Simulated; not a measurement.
# NaI (Sodium Iodide) at 6 levels

Aim: a comparison of 6 runs (B2PLYP/STO-3G, CAM-B3LYP/STO-3G, UPBE0/STO-3G, revPBE/STO-3G, BCCD(T)/STO-3G, CCSD(T)/STO-3G) of NaI (Sodium Iodide). 

The calculation is run with an electronic-structure code.

30 further runs of the same task are left out: 7 that didn't finish, 23 set aside as unsound or not needed.

**Experimental background.**

The values below are for the diatomic molecule in the gas phase and come from reference works; they suit a general comparison better than a fine test.

The equilibrium bond length $R_e$ is $2.711\ \text{Å}$ [7]. The electric dipole moment is $9.236\ \mathrm{D}$ [5], also given as $9.24\ \mathrm{D}$ [4]. The nuclear quadrupole coupling of $^{127}\mathrm{I}$ has a magnitude of $259.87\ \mathrm{MHz}$ [8]; this is an old value, and later measurements differ from it slightly.

The dissociation energy $D_0$, counted from the vibrational ground state, is $3.00\ \mathrm{eV}$ [7]. Another compilation gives the bond energy as $297\ \mathrm{kJ\,mol^{-1}}$ [6], or about $3.1\ \mathrm{eV}$. Spin-orbit coupling in the free iodine atom lowers the dissociation limit by about $0.3\ \mathrm{eV}$, so a calculation without it gives too strong a bond. Zero-point motion matters far less, placing $D_0$ only about $0.02\ \mathrm{eV}$ below the well depth.

The first ionisation energy is listed as $7.64\ \mathrm{eV}$ [3]. An appearance potential of $8.7 \pm 0.3\ \mathrm{eV}$ for the parent ion $\mathrm{NaI^+}$, measured on the vapour [2], is an old result from linear extrapolation and lies about $1\ \mathrm{eV}$ above the photoionisation threshold; the lower value is therefore preferred. The electron affinity of the molecule is $0.865 \pm 0.01\ \mathrm{eV}$ [1].

Sources

[1] a printed reference work, on electron affinities of molecules and radicals
[2] a printed reference work, on appearance potentials of alkali halide vapours
[3] a printed reference work, on ionisation energies of gas-phase atoms and small molecules
[4] a printed reference work, on molecular shape, bond polarity and dipole moments
[5] a printed reference work, on electric dipole moments of small molecules
[6] a printed reference work, on melting points, boiling points and bond dissociation energies
[7] a printed reference work, on ionic bonding in alkali halide molecules
[8] a printed reference work, on nuclear quadrupole coupling in diatomic halides

This is context; the session makes no direct comparison.

### 1 The structure to begin with

NaI has 2 atoms, charge 0, and is taken as a singlet. SMILES: `[Na][I]`. The I2–Na1 distance was set to 4.205 Å, away from the relaxed value.

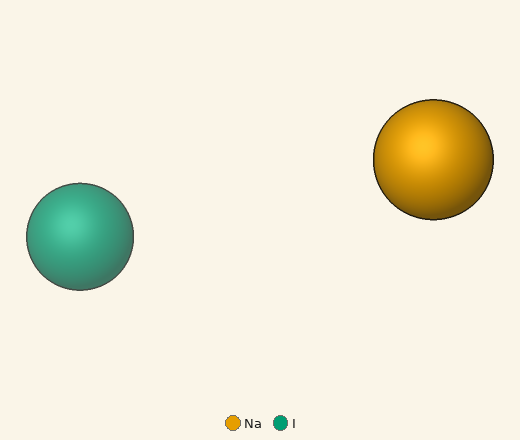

Viewed from a chosen angle; sodium amber, iodine teal.

### 2 A single-point energy at B2PLYP/STO-3G (run 1)

Input file run.yaml:

```yaml
basis:
  gaussian:
    orbitals: STO-3G
crystal:
  periodic: [false, false, false]
  atoms:
    - {symbol: Na, position_ang: [0.000000, 0.000000, -1.401580]}
    - {symbol: I, position_ang: [0.000000, 0.000000, 2.803120]}
hamiltonian:
  xc: {name: B2PLYP}
correlation:
  frozen_orbitals: {I: 18, Na: 1}
accuracy: high
```

The run is started by

```sh
$ dft run run.yaml --threads 1 --pin off --max-ram 2610MiB --events-out events.jsonl --progress --plain --runs-dir runs
```

The program printed:

```text
Warning: RAYON_NUM_THREADS=1 ignored (pool sized by the plan → 1); use --threads N
Functional definition: B2PLYP
  name "B2PLYP"
  parameter a = 0.53
  parameter c = 0.27
  exchange = (1 - a)*b88_x + a*exact_x
  correlation = (1 - c)*lyp_c + c*(mp2_os + mp2_ss)
443 factors; integrals over basis functions are off by at most 5.4e-9 eV
mean field evaluation 1: about -190817.6726 eV, gradient 1.3e1 eV
mean field evaluation 2: about -190817.6805 eV, gradient 1.3e1 eV
mean field evaluation 4: about -190818.0267 eV, gradient 2.7e-1 eV
mean field evaluation 8: about -190818.0324 eV, gradient 4.2e-3 eV
mean field evaluation 16: about -190818.0324 eV, gradient 5.5e-8 eV
mean field -190818.03236567 eV, -7012.4333483307 hartree, gradient 5.4e-8 eV, S^2 0.000000; 0 other end points of the search recorded, 0 dependent functions left out
19 core orbitals not correlated: weight in the atoms' cores, before any rotation towards them, 1.000 or more for the frozen orbitals, at most 0.000 for the correlated occupied ones
reference -190818.03238394 eV, -7012.4333490022 hartree; 13, 13 occupied and 4, 4 virtual orbitals, 443 factors
second order -1.27673542 eV of doubles, -0.00000000 eV of singles
Total energy: -190818.37710251 eV, -7012.4460171757 hartree
```

It took 1.8 s on 1 thread of Intel Xeon Platinum 8488C (Sapphire Rapids), shared host; peak memory 0.13 GiB.

### 3 The energy at CAM-B3LYP/STO-3G (run 2)

Input file in.yaml:

```yaml
crystal:
  periodic: [false, false, false]
  atoms:
    - {symbol: Na, position_ang: [0.000000, 0.000000, -1.401580]}
    - {symbol: I, position_ang: [0.000000, 0.000000, 2.803120]}
basis:
  gaussian: {orbitals: STO-3G}
accuracy: high
magnetization: {spin_polarized: false}
hamiltonian: {xc: {name: CAM-B3LYP}}
```

The run is started by

```sh
$ dft run in.yaml --threads 1 --pin off --max-ram 2610MiB --events-out events.jsonl --progress --plain --runs-dir runs
```

The program printed:

```text
Warning: RAYON_NUM_THREADS=1 ignored (pool sized by the plan → 1); use --threads N
Functional definition: CAM-B3LYP
  name "CAM-B3LYP"
  parameter alpha = 0.19
  parameter beta = 0.46
  parameter omega = 0.33/bohr
  parameter ac = 0.81
  exchange = (1 - alpha - beta)*b88_x + beta*b88_x_sr(omega) + alpha*exact_x + beta*exact_x_lr(omega)
  correlation = (1 - ac)*vwn5_c + ac*lyp_c
443 factors; integrals over basis functions are off by at most 5.4e-9 eV
138 factors; integrals over basis functions are off by at most 8.3e-10 eV
mean field evaluation 1: about -190839.6362 eV, gradient 1.6e1 eV
mean field evaluation 2: about -190840.0111 eV, gradient 8.1e0 eV
mean field evaluation 4: about -190840.1269 eV, gradient 3.9e-1 eV
mean field evaluation 8: about -190840.1388 eV, gradient 9.1e-3 eV
mean field evaluation 16: about -190840.1388 eV, gradient 3.0e-7 eV
mean field -190840.13884159 eV, -7013.2457463364 hartree, gradient 1.3e-8 eV, S^2 0.000000; 0 other end points of the search recorded, 0 dependent functions left out
reference -190840.13885544 eV, -7013.2457468453 hartree; 32, 32 occupied and 4, 4 virtual orbitals, 443 factors
Total energy: -190840.13885544 eV, -7013.2457468453 hartree
```

Run time: 1.6 s. Hardware: 1 thread of Intel Xeon Platinum 8488C (Sapphire Rapids), shared host; peak memory 0.13 GiB.

Runs 3 to 5 aren't shown in full; the table further down has their settings and results.

### 4 A single-point energy at CCSD(T)/STO-3G (run 6)

Input file job.yaml:

```yaml
crystal:
  periodic: [false, false, false]
  atoms:
    - {symbol: Na, position_ang: [0.000000, 0.000000, -1.401580]}
    - {symbol: I, position_ang: [0.000000, 0.000000, 2.803120]}
basis:
  gaussian: {orbitals: STO-3G}
correlation: {method: ccsd_t, frozen_orbitals: {I: 18, Na: 1}}
accuracy: high
scf: {omitted_lower_state_checks: [cluster_reference, increment]}
```

The run is started by

```sh
$ dft run job.yaml --threads 1 --pin off --max-ram 2610MiB --events-out events.jsonl --progress --plain --runs-dir runs
```

The program printed, shortened:

```text
Warning: RAYON_NUM_THREADS=1 ignored (pool sized by the plan → 1); use --threads N
Functional definition: HF
  name "HF"
[...]
443 factors; integrals over basis functions are off by at most 5.4e-9 eV
[...]
mean field -190765.89965017 eV, -7010.5175063727 hartree, gradient 5.9e-8 eV, S^2 0.000000; 0 other end points of the search recorded, 0 dependent functions left out
19 core orbitals not correlated: weight in the atoms' cores, before any rotation towards them, 1.000 or more for the frozen orbitals, at most 0.000 for the correlated occupied ones
reference -190765.89965017 eV, -7010.5175063727 hartree; 13, 13 occupied and 4, 4 virtual orbitals, 443 factors
second order -1.03581114 eV of doubles, -0.00000000 eV of singles
cycle   1  -1.03478339 eV  change    1.0e-3 eV  update   2.3e-2
[...]
cycle  14  -1.06601092 eV  change   5.9e-10 eV  update   2.2e-9
perturbative correction -0.04466216 eV, -0.0016413041 hartree
Total energy: -190767.01032325 eV, -7010.5583228556 hartree
Checks for a lower state left out: cluster_reference, increment
```

Wall time 0.48 s (1 thread of Intel Xeon Platinum 8488C (Sapphire Rapids), shared host).

### 5 Overview of the runs

| run | level | frozen core orbitals | energy (Eh) | wall time |
| --- | --- | --- | --- | --- |
| 1 | B2PLYP/STO-3G | 19 | -7012.446017 | 1.8 s |
| 2 | CAM-B3LYP/STO-3G | – | -7013.245747 | 1.6 s |
| 3 | UPBE0/STO-3G | – | -7012.679140 | 2.3 s |
| 4 | revPBE/STO-3G | – | -7012.648952 | 1.3 s |
| 5 | BCCD(T)/STO-3G | 19 | -7010.558355 | 0.6 s |
| 6 | CCSD(T)/STO-3G | 19 | -7010.558323 | 0.48 s |

### 6 Outcome

| quantity | value |
| --- | --- |
| run 6: total energy | -7010.55832 Eh |
| run 6: correlation energy (19 core orbitals frozen) | -40.8 mEh |
| run 6: (T) correction | -1.64 mEh |
| run 6: T1 diagnostic | 0.003 |

Totals of different functionals can't be ranked against each other. In runs 1, 2, 3, 4, 5, 6 the basis is minimal, so the values are rough. In runs 1, 2, 3, 4, 5, 6 relativity is left out where basis or elements ask for it. All runs together took 8.1 s, the longest 2.3 s.
